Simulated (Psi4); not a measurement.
# SiH2 (SMILES [SiH2]): HF/3-21G

What is the vertical ionisation energy of SiH2 at HF/3-21G? 

The calculation is run with Psi4 1.11.

**Experimental background.**

Silylene is a bent molecule with a singlet ground state, in which silicon keeps a lone pair of largely s character and binds the two hydrogens mainly through its p orbitals, so that the H–Si–H angle lies close to a right angle. Reference works give this angle as 92.5° [1] and, for the effective r₀ structure, 92.1° [4]; the Si–H bond length is given as 0.1516 nm [1].

The compiled rotational constants of the ground vibrational level are A₀ = 8.096 cm⁻¹, B₀ = 7.021 cm⁻¹ and C₀ = 3.700 cm⁻¹ [4]. Zero-point motion lowers them slightly, by roughly 2% or less, from the constants of the static equilibrium geometry.

The lone pair also governs the lowest singlet excitation, Ã ¹B₁ ← X̃¹A₁, which promotes one of its electrons into the empty out-of-plane p orbital. Laser-induced fluorescence in silane or disilane plasmas uses excitation at 580 nm [5]. This wavelength pumps a single vibronic band, and is neither an absorption maximum nor a vertical excitation energy.

For the energy of forming the molecule from the elements, a reference work gives an enthalpy of 273 ± 2 kJ/mol for the singlet at 298 K [3]. Older compiled values are lower: kinetic work is quoted at 243, 248, 254 ± 5 and 256 ± 5 kJ/mol [1], and another compilation gives 245.2 ± 15 kJ/mol at 298 K [2]. Later work supports a value near 273 kJ/mol, which is therefore the one to set beside a calculation. The comparison requires the singlet state, since the triplet lies well above it. As compiled figures, these values suit a general check of structure and energetics better than a fine test of method.

Sources

[1] a printed reference work, on structures and heats of formation of silylenes
[2] a printed reference work, on heats of formation of free radicals
[3] a printed reference work, on enthalpies of formation of free radicals
[4] a printed reference work, on rotational constants and geometry of small molecules
[5] a printed reference work, on laser-induced fluorescence detection of plasma species

The runs below aren't set against these values.

### 1 The system as given

The species is SiH2 (3 atoms), meant as a singlet with charge 0. SMILES: `[SiH2]`. The shape is that of a PBE0-D4/def2-TZVP optimisation.

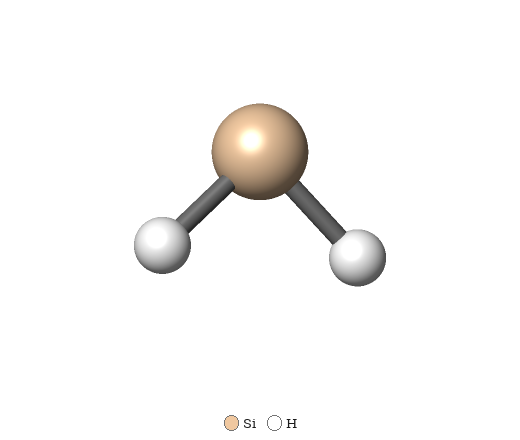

The structure, seen from a chosen angle (silicon light orange, hydrogen white).

### 2 The energy at HF/3-21G

h2si.xyz

```xyz
3
H2Si
Si    -0.491200     0.468600    -0.213600
H      0.840300     0.578600     0.522500
H     -0.349100    -1.047200    -0.308900
```

job.py

```python
import psi4

psi4.set_memory(2200000000)
psi4.set_num_threads(1)
psi4.core.set_output_file('output.dat', False)

with open('h2si.xyz') as f:
    atoms = ''.join(f.readlines()[2:])
mol = psi4.geometry('0 1\n' + atoms + 'symmetry c1')

psi4.set_options({
    'basis': '3-21G',
    'puream': True,
    'e_convergence': 1e-09,
    'd_convergence': 1e-08,
    'scf_type': 'pk',
})

E, wfn = psi4.energy('hf', return_wfn=True)
print('E =', round(E, 9))
```

On the command line:

```sh
$ python job.py
```

output.dat, shortened:

```text
[...]
  Running in c1 symmetry.
[...]
  Nuclear repulsion =    9.956246036569164
[...]
  Multiplicity = 1
[...]
  Nalpha       = 8
  Nbeta        = 8
[...]
    Number of basis functions: 17
[...]
   @RHF iter   1:  -288.47971452813204   -5.79860e-01   3.57931e-03 DIIS/ADIIS
[...]
   @RHF iter   8:  -288.48407006944342   -1.02318e-12   5.28205e-09 DIIS
[...]
    Orbital Energies [Eh]
    ---------------------
    Doubly Occupied:
       1A    -68.311145     2A     -6.118841     3A     -4.211045
       4A     -4.210191     5A     -4.208802     6A     -0.686551
       7A     -0.454275     8A     -0.335820
[...]
  @RHF Final Energy:  -288.48407006944342
   => Energetics <=
    Nuclear Repulsion Energy =              9.9562460365691638
    One-Electron Energy =                -419.8072928352042368
    Two-Electron Energy =                 121.3669767291916486
    Total Energy =                       -288.4840700694434190
[...]
 Multipole Moments:
 ------------------------------------------------------------------------------------
     Multipole            Electronic (a.u.)      Nuclear  (a.u.)        Total (a.u.)
 ------------------------------------------------------------------------------------
 L = 1.  Multiply by 2.5417464519 to convert [e a0] to [Debye]
 Dipole X            :         -1.2345811            1.3986185            0.1640373
 Dipole Y            :          1.0896787           -1.2344223           -0.1447436
 Dipole Z            :         -0.0000000            0.0000000           -0.0000000
 Magnitude           :                                                    0.2187669
[...]
```

On the terminal:

```text
E = -288.484070069
```

Wall time 2.6 s (1 thread of AMD EPYC 7R43 (Zen 3), shared host); peak memory 0.17 GiB.

### 3 The doublet cation

h2si.xyz is that of step 2.

h2si_ase.py

```python
import numpy as np
from ase.calculators.psi4 import Psi4
from ase.io import read

mol = read('h2si.xyz')
calc = Psi4(atoms=mol, method='hf', basis='3-21G', memory='2200MB', num_threads=1, charge=1, multiplicity=2, label='h2si', reference='uhf')
calc.psi4.set_options({'puream': True, 'e_convergence': 1e-09, 'd_convergence': 1e-08, 'scf_type': 'pk', 'maxiter': 100})
mol.calc = calc

print(f'energy: {mol.get_potential_energy():.6f} eV')
```

On the command line:

```sh
$ python h2si_ase.py
```

h2si.dat, shortened:

```text
[...]
  Running in c1 symmetry.
[...]
  Nuclear repulsion =    9.956246036569164
[...]
  Multiplicity = 2
[...]
  Nalpha       = 8
  Nbeta        = 7
[...]
    Number of basis functions: 17
[...]
   @UHF iter   1:  -288.14580511419445   -2.45951e-01   9.00601e-03 DIIS/ADIIS
[...]
   @UHF iter  10:  -288.17244717834058   -3.63798e-12   9.30610e-09 DIIS
[...]
   @S^2 Observed:                7.531771993E-01
[...]
    Orbital Energies [Eh]
    ---------------------
    Alpha Occupied:
       1A    -68.658465     2A     -6.464518     3A     -4.562730
       4A     -4.553923     5A     -4.553096     6A     -0.993581
       7A     -0.742666     8A     -0.697483
    Alpha Virtual:
       9A     -0.272493    10A     -0.106264    11A      0.005004
      12A      0.157705    13A      0.197870    14A      0.214447
      15A      0.239161    16A      1.041138    17A      1.043068
    Beta Occupied:
[...]
  @UHF Final Energy:  -288.17244717834058
   => Energetics <=
    Nuclear Repulsion Energy =              9.9562460365691638
    One-Electron Energy =                -414.6491800959946659
    Two-Electron Energy =                 116.5204868810849064
    Total Energy =                       -288.1724471783405761
  UHF NO Occupations:
  HONO-2 :    6  A 1.9997359
  HONO-1 :    7  A 1.9986764
[...]
 Multipole Moments:
 ------------------------------------------------------------------------------------
     Multipole            Electronic (a.u.)      Nuclear  (a.u.)        Total (a.u.)
 ------------------------------------------------------------------------------------
 L = 1.  Multiply by 2.5417464519 to convert [e a0] to [Debye]
 Dipole X            :         -1.4418722            1.2875349           -0.1543374
 Dipole Y            :          1.3755394           -1.2282957            0.1472437
 Dipole Z            :         -0.6270022            0.5598889           -0.0671133
 Magnitude           :                                                    0.2236178
[...]
```

Standard output:

```text
energy: -7841.571702 eV
```

Wall time 2.6 s (1 thread of AMD EPYC 7R43 (Zen 3), shared host); peak memory 0.19 GiB.

### 4 What came out

At HF/3-21G:

| quantity | value |
| --- | --- |
| singlet SiH2: total energy | -288.48407 Eh |
| singlet SiH2: dipole moment | 0.56 D |
| singlet SiH2: HOMO energy | -9.14 eV |
| singlet SiH2: LUMO energy | 0.12 eV |
| singlet SiH2: HOMO–LUMO gap | 9.26 eV |
| doublet cation: total energy | -288.17245 Eh |
| doublet cation: HOMO energy (highest over α and β) | -18.98 eV |
| doublet cation: LUMO energy (lowest over α and β) | -7.87 eV |
| doublet cation: ⟨S²⟩ | 0.753 |
| vertical ionisation energy (to the doublet cation) | 8.480 eV |

Removing an electron at fixed nuclei costs 8.48 eV (818 kJ/mol). The negative HOMO energy of the first species, 9.14 eV, lies 0.66 eV above that difference.
